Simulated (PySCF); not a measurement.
**SiH4 (silane): levels of theory compared**

We compute a comparison of 5 runs (HF/STO-3G, HF/3-21G, B3LYP/6-31G*, PBE0/def2-SVP, BLYP/pcseg-2) of SiH4 (silane). Input form: a Python script.

The calculation is run with PySCF 2.14.0.

**Experimental background.**

All values here are for the gas-phase molecule and come from reference works, so they suit general comparison rather than fine tests. The Si–H bond length is given as 1.480 ± 0.005 Å [3], with 1.479 Å [1] and 1.481 Å [2] beside it.

The vibrational fundamentals include the symmetric stretch ν₁ (a₁) at 2187.0 cm⁻¹, the antisymmetric stretch ν₃ (t₂) at 2190.6 cm⁻¹ and the bend ν₄ (t₂) at 914.2 cm⁻¹ [7]. Anharmonicity puts the observed stretches roughly 80 cm⁻¹ below harmonic frequencies, far more than the gap between the two.

The standard enthalpy of formation of the gas is 34.3 kJ/mol [4]; another compilation gives 8.2 kcal/mol at 298.15 K [6], which is the same value within rounding. Relative to a static reaction energy from solid silicon and H₂, zero-point motion raises the enthalpy by about 20 kJ/mol, and thermal terms at room temperature lower it by about 10 kJ/mol.

The first ionisation energy is 11.00 ± 0.02 eV [10]. This corresponds to the adiabatic threshold; vertical ionisation lies more than 1 eV higher, because the cation distorts strongly from the tetrahedral shape.

For the Si 2p core level, Rydberg series limits in soft X-ray absorption lie at 107.2 eV (2p₃/₂) and 107.8 eV (2p₁/₂) [9]. The difference of 0.6 eV is the spin-orbit splitting. Photoelectron spectroscopy gives a Si 2p binding energy of 107.1 eV [12], slightly below both limits.

Gas-kinetic measurements give Arrhenius activation energies for hydrogen abstraction. For attack by CF₃ they are 4.9 kcal/mol with SiH₄ and 6.0 kcal/mol with SiD₄; for CH₃ they are 6.9 and 8.2 kcal/mol [8]. Deuteration thus raises the activation energy by 1.1 and 1.3 kcal/mol, in the direction expected from the lower zero-point energy of the Si–D bond. These are fitted rate parameters, not classical barrier heights.

The remaining values are less secure. The bend ν₂ (e) is listed at 974.6 cm⁻¹ [7], a little above the usual value of about 970 cm⁻¹. Stretching frequencies of 2180 cm⁻¹ (symmetric) and 2183 cm⁻¹ (antisymmetric) [1] are old and several cm⁻¹ too low. A formation enthalpy of 30.54 kJ/mol [5] is likewise an older figure, below the now usual 34 kJ/mol. The average dipole polarizability of 5.44 × 10⁻²⁴ cm³ [11] is unusually high, the usual value being about 4.8 × 10⁻²⁴ cm³.

Sources

[1] a printed reference work, on XH stretching frequencies of simple hydrides
[2] a printed reference work, on equilibrium geometries of small hydride molecules
[3] a printed reference work, on bond lengths and angles of inorganic molecules
[4] a printed reference work, on standard thermodynamic data of inorganic substances
[5] a printed reference work, on standard thermochemical data of inorganic and organic substances
[6] a printed reference work, on standard thermochemical properties of inorganic compounds
[7] a printed reference work, on vibrational frequencies of small polyatomic molecules
[8] a printed reference work, on gas-phase hydrogen abstraction by radicals from silanes
[9] a printed reference work, on synchrotron absorption and photoionization spectroscopy of molecules
[10] a printed reference work, on ionisation energies of gas-phase atoms and small molecules
[11] a printed reference work, on average electric dipole polarizabilities of molecules
[12] a printed reference work, on core-level binding energies from photoelectron spectroscopy

This is context; the session makes no direct comparison.

**1. The system as given**

The species is SiH4 (5 atoms), meant as a singlet with charge 0. SMILES: `[SiH4]`. The shape is that of a PBE0-D4/def2-TZVP optimisation.

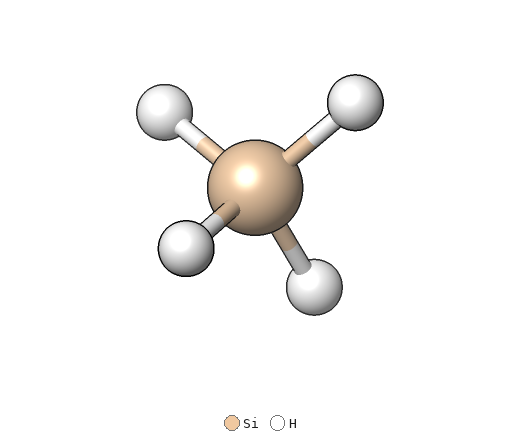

Viewed from a chosen angle; silicon light orange, hydrogen white.

**2. Energy and gradient at HF/STO-3G (run 1)**

File run.py:

```python
# [SiH4]
import pyscf.grad
from pyscf import gto

system = gto.M(
    atom=[
    ('Si', (-0.000000, 0.000000, -0.000100)),
    ('H', (0.967600, -0.688400, 0.890900)),
    ('H', (-1.331000, 0.044900, 0.656000)),
    ('H', (-0.105100, -0.740300, -1.282600)),
    ('H', (0.468500, 1.383800, -0.264200)),
],
    basis='sto-3g',
    verbose=4,
    max_memory=1860,
    spin=0,
)

mf = system.RHF()
mf.conv_tol = 1e-10
mf.kernel()
if not mf.converged:
    mf = mf.newton().run(mf.mo_coeff, mf.mo_occ)

energy = mf.e_tot
print('E(%s) = %.9f' % ('HF', energy))
grad = mf.Gradients().kernel()
mf.analyze()
```

Launch:

```
$ OMP_NUM_THREADS=1 python run.py
```

Output:

```text
PySCF version 2.14.0

[... 67 lines left out ...]
One-electron Energy =                 -442.736032420780305
[... 5 lines left out ...]
MO #1   energy= -67.9711935841273  occ= 2
[... 3 lines left out ...]
MO #5   energy= -3.97945605697014  occ= 2
[... 3 lines left out ...]
MO #9   energy= -0.420326948739079 occ= 2
[... 3 lines left out ...]
MO #13  energy= 0.550695102490389  occ= 0
[... 21 lines left out ...]
Dipole moment(X, Y, Z, Debye):  0.00001,  0.00004, -0.00065
```

Wall time 2.2 s (1 thread of Intel Xeon at 2.50GHz (Skylake/Cascade Lake), shared host); peak memory 0.12 GiB.

**3. Energy and gradient at HF/3-21G (run 2)**

File input.py:

```python
import pyscf.grad
from pyscf import gto

system = gto.M(
    atom='''
Si     0.000000     0.000000    -0.000189
H      1.828499    -1.300887     1.683557
H     -2.515225     0.084849     1.239660
H     -0.198610    -1.398964    -2.423763
H      0.885337     2.615003    -0.499266
''',
    max_memory=1860,
    basis='3-21g',
    verbose=4,
    unit='bohr',
)

myscf = system.RHF()
myscf.conv_tol = 1e-10
myscf.kernel()
if not myscf.converged:
    myscf = myscf.newton().run(myscf.mo_coeff, myscf.mo_occ)

e_final = myscf.e_tot
print('E(%s) = %.9f' % ('HF', e_final))
grad = myscf.Gradients().kernel()
dip = myscf.dip_moment()
pop, q = myscf.mulliken_pop()
```

Launch:

```
$ OMP_NUM_THREADS=1 python input.py
```

Output:

```text
PySCF version 2.14.0

[... 53 lines left out ...]
converged SCF energy = -289.686976459015
[... 12 lines left out ...]
Dipole moment(X, Y, Z, Debye): -0.00000, -0.00002, -0.00066
[... 27 lines left out ...]
charge of    4H =     -0.18061
```

Run time: 1.7 s. Hardware: 1 thread of Intel Xeon at 2.50GHz (Skylake/Cascade Lake), shared host; peak memory 0.12 GiB.

Run 3 isn't shown in full; the table further down has it.

**4. Energy and forces at PBE0/def2-SVP (run 4)**

File calc.py:

```python
import pyscf.grad
from pyscf import gto, dft

system = gto.M(
    atom='''
Si       0.000000       0.000000      -0.000100
H        0.967600      -0.688400       0.890900
H       -1.331000       0.044900       0.656000
H       -0.105100      -0.740300      -1.282600
H        0.468500       1.383800      -0.264200
''',
    charge=0,
    verbose=4,
    max_memory=1860,
    basis='def2-svp',
)

mf = dft.RKS(system)
mf.xc = 'pbe0'
mf.grids.level = 5
mf.conv_tol = 1e-10
mf.kernel()
if not mf.converged:
    mf = mf.newton().run(mf.mo_coeff, mf.mo_occ)

e_final = mf.e_tot
print('Final energy', e_final)
grad = mf.Gradients().kernel()
dip = mf.dip_moment()
pop, q = mf.mulliken_pop()
```

Launch:

```
$ OMP_NUM_THREADS=1 python calc.py
```

Output:

```text
PySCF version 2.14.0

[... 66 lines left out ...]
converged SCF energy = -291.65266268105
Final energy -291.6526626810503
[... 12 lines left out ...]
Dipole moment(X, Y, Z, Debye): -0.00000, -0.00002, -0.00051
[... 44 lines left out ...]
charge of    4H =     -0.06497
```

Run time: 8.7 s. Hardware: 1 thread of Intel Xeon at 2.50GHz (Skylake/Cascade Lake), shared host; peak memory 0.42 GiB.

**5. Energy and gradient at BLYP/pcseg-2 (run 5)**

File job.py:

```python
import pyscf.grad
from pyscf import gto, dft

mol = gto.Mole()
mol.atom = [
    ('Si', (-0.000000, 0.000000, -0.000100)),
    ('H', (0.967600, -0.688400, 0.890900)),
    ('H', (-1.331000, 0.044900, 0.656000)),
    ('H', (-0.105100, -0.740300, -1.282600)),
    ('H', (0.468500, 1.383800, -0.264200)),
]
mol.charge = 0
mol.basis = 'pcseg-2'
mol.max_memory = 1860
mol.verbose = 4
mol.spin = 0
mol.build()

ks = dft.RKS(mol, xc='blyp')
ks.conv_tol = 1e-10
ks.grids.level = 5
ks.kernel()
if not ks.converged:
    ks = ks.newton().run(ks.mo_coeff, ks.mo_occ)

etot = ks.e_tot
print('Final energy', etot)
grad = ks.Gradients().kernel()
ks.analyze()
```

Launch:

```
$ OMP_NUM_THREADS=1 python job.py
```

Output:

```text
PySCF version 2.14.0

[... 96 lines left out ...]
MO #5   energy= -3.46500873199023  occ= 2
[... 16 lines left out ...]
MO #22  energy= 0.32701427795552   occ= 0
[... 16 lines left out ...]
MO #39  energy= 1.32003637687059   occ= 0
[... 16 lines left out ...]
MO #56  energy= 3.25972863005292   occ= 0
[... 16 lines left out ...]
MO #73  energy= 4.12516011184161   occ= 0
[... 16 lines left out ...]
MO #90  energy= 15.1949025269985   occ= 0
[... 98 lines left out ...]
Dipole moment(X, Y, Z, Debye): -0.00000, -0.00002, -0.00053
```

It took 23 s on 1 thread of Intel Xeon at 2.50GHz (Skylake/Cascade Lake), shared host; peak memory 0.88 GiB.

**6. The series**

```csv
run,level,Cartesian functions,integration grid,energy (Eh),dipole moment (D),HOMO energy (eV),LUMO energy (eV),wall time
1,HF/STO-3G,no,–,-287.909069,0.00,-11.44,14.05,2.2 s
2,HF/3-21G,no,–,-289.686976,0.00,-13.18,5.00,1.7 s
3,B3LYP/6-31G* (Cartesian functions),yes,5,-291.883688,0.00,-9.61,1.40,6.6 s
4,PBE0/def2-SVP,no,5,-291.652663,0.00,-9.85,1.50,8.7 s
5,BLYP/pcseg-2,no,5,-291.883996,0.00,-8.43,0.11,23 s
```

**7. What came out**

| quantity | value |
| --- | --- |
| run 5: total energy | -291.88400 Eh |
| run 5: dipole moment | 0.00 D |
| run 5: HOMO energy | -8.43 eV |
| run 5: LUMO energy | 0.11 eV |
| run 5: HOMO–LUMO gap | 8.54 eV |
| run 5: largest force on an atom | 0.050 eV/Å |

What this shows: The HOMO–LUMO gap runs from 8.54 eV (BLYP/pcseg-2) to 25.49 eV (HF/STO-3G). The two ends differ in method and basis. Totals of different functionals can't be ranked against each other. In run 1 the basis is minimal, so the values are rough. All runs together took 43 s, the longest 23 s.
